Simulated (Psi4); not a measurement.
**TPSSh/6-311+G(d,p) run of SiF4 (SMILES F[Si](F)(F)F)**

What is the vertical ionisation energy of SiF4 at TPSSh/6-311+G**? 

Program for the calculation: Psi4 1.11.

6 further runs of the same task are left out: 4 that didn't finish, 2 set aside as unsound or not needed. Runs told in other sessions of the task aren't counted.

**Experimental background.**

The values below come from reference works and describe gaseous, tetrahedral SiF₄. The standard enthalpy of formation from the elements is −1615.0 ± 0.8 kJ/mol [1], and a second compilation gives −1614.95 ± 0.85 kJ/mol at 298.15 K [3], which is the same figure before rounding. An older value of −370 kcal/mol at 298.15 K [2] is less negative by some 16 kcal/mol, far outside those uncertainties, and is best set aside. For the Si–F bond length, 155.5 pm [7] stands beside an average of 1.561 ± 0.003 Å [8]. The usual value is close to 1.55 Å, which favours the shorter length and makes the longer one doubtful at the level of its stated uncertainty. The symmetric stretch ν₁ (A₁) is put at 800.8 cm⁻¹ [5] and 800 cm⁻¹ [6], and the antisymmetric stretch ν₃ (F₂) at 1029.6 [5], 1031 [4] and 1031.8 cm⁻¹ [6]. Of the bends, ν₂ (E) is given as 264.2 [5] and 268 cm⁻¹ [6], and ν₄ (F₂) as 388.7 [5], 389.4 [6] and 391 cm⁻¹ [4]. The widest disagreement among these frequencies is thus the 4 cm⁻¹ in ν₂, a mode that is forbidden in the infrared.

Photoelectron spectroscopy of the gas gives a Si 2p binding energy of 111.5 eV [9]. In soft X-ray absorption, Rydberg series converge to limits at 110.8 and 111.4 eV [11]; their separation of 0.6 eV matches the familiar spin–orbit splitting of Si 2p, so that they probably mark the 2p₃/₂ and 2p₁/₂ thresholds. Whether the photoelectron value is read as the 2p₃/₂ line or as the statistically weighted mean of the doublet, it lies about half an electronvolt or more above the corresponding energy from the series limits. It is the better guide to the absolute energy, because a series limit depends on the assignment and extrapolation of the series, whereas the splitting is less affected. The average dipole polarizability of the ground state is 5.45 × 10⁻²⁴ cm³ [10]. This is well above the purely electronic polarizability, roughly 3.3 × 10⁻²⁴ cm³, and the excess probably reflects the vibrational contribution of the strongly polar F₂ modes. A calculation with fixed nuclei omits that contribution and would fall far below the tabulated value.

Sources

[1] a printed reference work, on standard thermodynamic data of inorganic substances
[2] a printed reference work, on heats and free energies of formation of inorganic compounds
[3] a printed reference work, on standard thermochemical values of elements and compounds
[4] a printed reference work, on vibrational frequencies and rotational constants of small molecules
[5] a printed reference work, on vibrational frequencies of tetrahedral halogeno compounds
[6] a printed reference work, on vibrational frequencies of small polyatomic molecules
[7] a printed reference work, on bonding and geometry of period 3 fluorides
[8] a printed reference work, on bond lengths and angles of inorganic molecules
[9] a printed reference work, on core-level binding energies from photoelectron spectroscopy
[10] a printed reference work, on average electric dipole polarizabilities of molecules
[11] a printed reference work, on synchrotron absorption and photoionization spectroscopy of molecules

The runs below aren't set against these values.

**1. Starting point**

The species is SiF4 (5 atoms), meant as a singlet with charge 0. SMILES: `F[Si](F)(F)F`. The shape is that of a PBE0-D4/def2-TZVP optimisation.

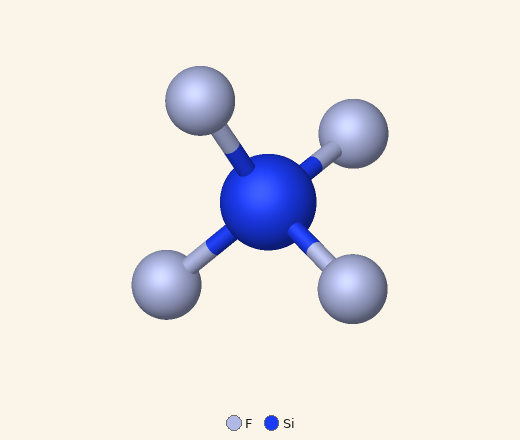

The structure, seen from a chosen angle (fluorine light blue, silicon blue).

**2. Energy and forces at TPSSh/6-311+G(d,p)**

Input file input.dat:

```
memory 2.2 GB

molecule mol {
  0 1
  F      0.143200    -0.791930     1.338460
  Si     0.000000     0.000000     0.000000
  F     -1.047100     1.144420     0.181750
  F     -0.477230    -0.967810    -1.129040
  F      1.381130     0.615320    -0.391170
  symmetry c1
  no_reorient
  no_com
}

set basis 6-311+G**
set puream true
set e_convergence 1e-09
set d_convergence 1e-08
set scf_type pk
set dft_radial_points 99
set dft_spherical_points 590

e, wfn = gradient("tpssh", return_wfn=True)
oeprop(wfn, "LOWDIN_CHARGES", "WIBERG_LOWDIN_INDICES", "QUADRUPOLE")
```

On the command line:

```sh
$ psi4 input.dat output.dat -n 1
```

output.dat:

```text
[...]
  Running in c1 symmetry.
[...]
  Nuclear repulsion =  271.610939525492370
[...]
  Multiplicity = 1
[...]
  Nalpha       = 25
  Nbeta        = 25
[...]
    Number of basis functions: 118
[...]
   @RKS iter   1:  -689.06677732652315   -2.88490e-01   6.80648e-03 DIIS/ADIIS
[...]
   @RKS iter  10:  -689.23766978278172    3.41061e-13   1.04656e-10 DIIS
[...]
    Orbital Energies [Eh]
    ---------------------
    Doubly Occupied:
       1A    -66.130467     2A    -24.644200     3A    -24.644199
       4A    -24.644198     5A    -24.644195     6A     -5.362993
       7A     -3.711375     8A     -3.711375     9A     -3.711375
      10A     -1.254473    11A     -1.218863    12A     -1.218861
      13A     -1.218861    14A     -0.605873    15A     -0.535461
      16A     -0.535460    17A     -0.535460    18A     -0.479683
      19A     -0.479680    20A     -0.470672    21A     -0.470672
      22A     -0.470671    23A     -0.433105    24A     -0.433104
      25A     -0.433104
[...]
  @RKS Final Energy:  -689.23766978278172
   => Energetics <=
    Nuclear Repulsion Energy =            271.6109395254923697
    One-Electron Energy =               -1498.8495280491683843
    Two-Electron Energy =                 594.9580460175329790
    DFT Exchange-Correlation Energy =     -56.9571272766385945
    Empirical Dispersion Energy =           0.0000000000000000
    VV10 Nonlocal Energy =                  0.0000000000000000
    Total Energy =                       -689.2376697827817225
[...]
  -Total Gradient:
     Atom            X                  Y                   Z
    ------   -----------------  -----------------  -----------------
       1       -0.001815950819     0.009877999313    -0.016621902437
       2       -0.000001873048    -0.000003466622     0.000000862597
       3        0.013082939975    -0.014234160176    -0.002274097873
       4        0.005954247782     0.012107320082     0.014085051394
       5       -0.017162795365    -0.007606964167     0.004860608651
[...]
 Multipole Moments:
 ------------------------------------------------------------------------------------
     Multipole            Electronic (a.u.)      Nuclear  (a.u.)        Total (a.u.)
 ------------------------------------------------------------------------------------
 L = 1.  Multiply by 2.5417464519 to convert [e a0] to [Debye]
 Dipole X            :         -0.0000021            0.0000000           -0.0000021
 Dipole Y            :          0.0000026           -0.0000000            0.0000026
 Dipole Z            :          0.0000018           -0.0000000            0.0000018
 Magnitude           :                                                    0.0000037
 L = 2.  Multiply by 1.3450342976 to convert [e a0^2] to [Debye ang]
 Quadrupole XX       :       -129.0450716          104.5241348          -24.5209368
 Quadrupole XY       :          0.0007311           -0.0006968            0.0000343
[...]
```

Run time: 69 s. Hardware: 1 thread of Intel Xeon Platinum 8375C at 2.90GHz (Ice Lake), shared host; peak memory 0.68 GiB.

**3. The doublet cation at the same level**

Input file f4si.inp:

```
memory 2.2 GB

molecule system {
  1 2
  F
  Si 1 r2
  F 2 r3 1 a3
  F 2 r4 1 a4 3 d4
  F 2 r5 1 a5 3 d5

  r2 = 1.561773
  r3 = 1.561777
  a3 = 109.46955
  r4 = 1.561773
  a4 = 109.472
  d4 = -120.00035
  r5 = 1.561779
  a5 = 109.47197
  d5 = 120.00071
  symmetry c1
}

set basis 6-311+G**
set reference uks
set puream true
set e_convergence 1e-09
set d_convergence 1e-08
set scf_type pk
set dft_radial_points 99
set dft_spherical_points 590
set maxiter 100

result, w = gradient("tpssh", return_wfn=True)
oeprop(w, "WIBERG_LOWDIN_INDICES", "MULLIKEN_CHARGES", "QUADRUPOLE", title="TPSSH")
```

On the command line:

```sh
$ psi4 f4si.inp f4si.out -n 1
```

f4si.out (excerpt; [...] marks lines left out):

```text
[...]
  Running in c1 symmetry.
[...]
  Nuclear repulsion =  271.610953926185402
[...]
  Multiplicity = 2
[...]
  Nalpha       = 25
  Nbeta        = 24
[...]
    Number of basis functions: 118
[...]
   @UKS iter   1:  -688.60469564399989    1.73591e-01   4.60211e-03 ADIIS/DIIS
[...]
   @UKS iter  25:  -688.68508280477670   -4.66116e-12   7.98168e-09 DIIS
[...]
   @S^2 Observed:                7.545131969E-01
[...]
  @UKS Final Energy:  -688.68508280477670
   => Energetics <=
    Nuclear Repulsion Energy =            271.6109539261854025
    One-Electron Energy =               -1483.9916432774100485
    Two-Electron Energy =                 580.2376382118249012
    DFT Exchange-Correlation Energy =     -56.5420316653769035
    Empirical Dispersion Energy =           0.0000000000000000
    VV10 Nonlocal Energy =                  0.0000000000000000
    Total Energy =                       -688.6850828047766981
  UHF NO Occupations:
  HONO-2 :   23  A 1.9991976
  HONO-1 :   24  A 1.9991976
[...]
  -Total Gradient:
     Atom            X                  Y                   Z
    ------   -----------------  -----------------  -----------------
       1       -0.002912455482     0.001625674234     0.025223577138
       2       -0.000003725582    -0.000001242028    -0.000001128511
       3        0.002942065407     0.024396240947    -0.006824609804
       4        0.019688936873    -0.011381362768    -0.011580360002
       5       -0.019578281226    -0.014690636010    -0.006796357858
[...]
 Multipole Moments:
 ------------------------------------------------------------------------------------
     Multipole            Electronic (a.u.)      Nuclear  (a.u.)        Total (a.u.)
 ------------------------------------------------------------------------------------
 L = 1.  Multiply by 2.5417464519 to convert [e a0] to [Debye]
 Dipole X            :          0.0000011           -0.0000001            0.0000010
[...]
  Mulliken Charges: (a.u.)
   Center  Symbol    Alpha    Beta     Spin     Total
       1     F     4.67173  4.39901  0.27271 -0.07074
       2    SI     6.31309  6.40396 -0.09087  1.28296
       3     F     4.67173  4.39901  0.27272 -0.07074
       4     F     4.67173  4.39901  0.27272 -0.07074
       5     F     4.67173  4.39901  0.27272 -0.07074
   Total alpha = 25.00000, Total beta = 24.00000, Total charge =  1.00000
  Wiberg Bond Indices using Orthogonal Lowdin Orbitals:
  Total Bond Index:
[...]
```

Wall time 3.2 min (1 thread of Intel Xeon Platinum 8375C at 2.90GHz (Ice Lake), shared host); peak memory 0.68 GiB.

**4. Results**

At TPSSh/6-311+G**:

| quantity | value |
| --- | --- |
| singlet SiF4: total energy | -689.23767 Eh |
| singlet SiF4: dipole moment | 0.00 D |
| singlet SiF4: HOMO energy | -11.79 eV |
| singlet SiF4: LUMO energy | -0.86 eV |
| singlet SiF4: HOMO–LUMO gap | 10.92 eV |
| singlet SiF4: largest force on an atom | 1.003 eV/Å |
| doublet cation: total energy | -688.68508 Eh |
| doublet cation: HOMO energy (highest over α and β) | -19.31 eV |
| doublet cation: LUMO energy (lowest over α and β) | -18.31 eV |
| doublet cation: ⟨S²⟩ | 0.755 |
| doublet cation: largest force on an atom | 1.312 eV/Å |
| vertical ionisation energy (to the doublet cation) | 15.037 eV |

In words: Removing an electron at fixed nuclei costs 15.04 eV (1451 kJ/mol). The largest force (singlet SiF4) is 1.00 eV/Å: the shape isn't a stationary point for this species at this level. The negative HOMO energy of the first species, 11.79 eV, lies 3.25 eV below that difference. Mulliken charges (doublet cation) run from -0.07 on F1 to +1.28 on Si2; in a basis this large or diffuse they mean little.
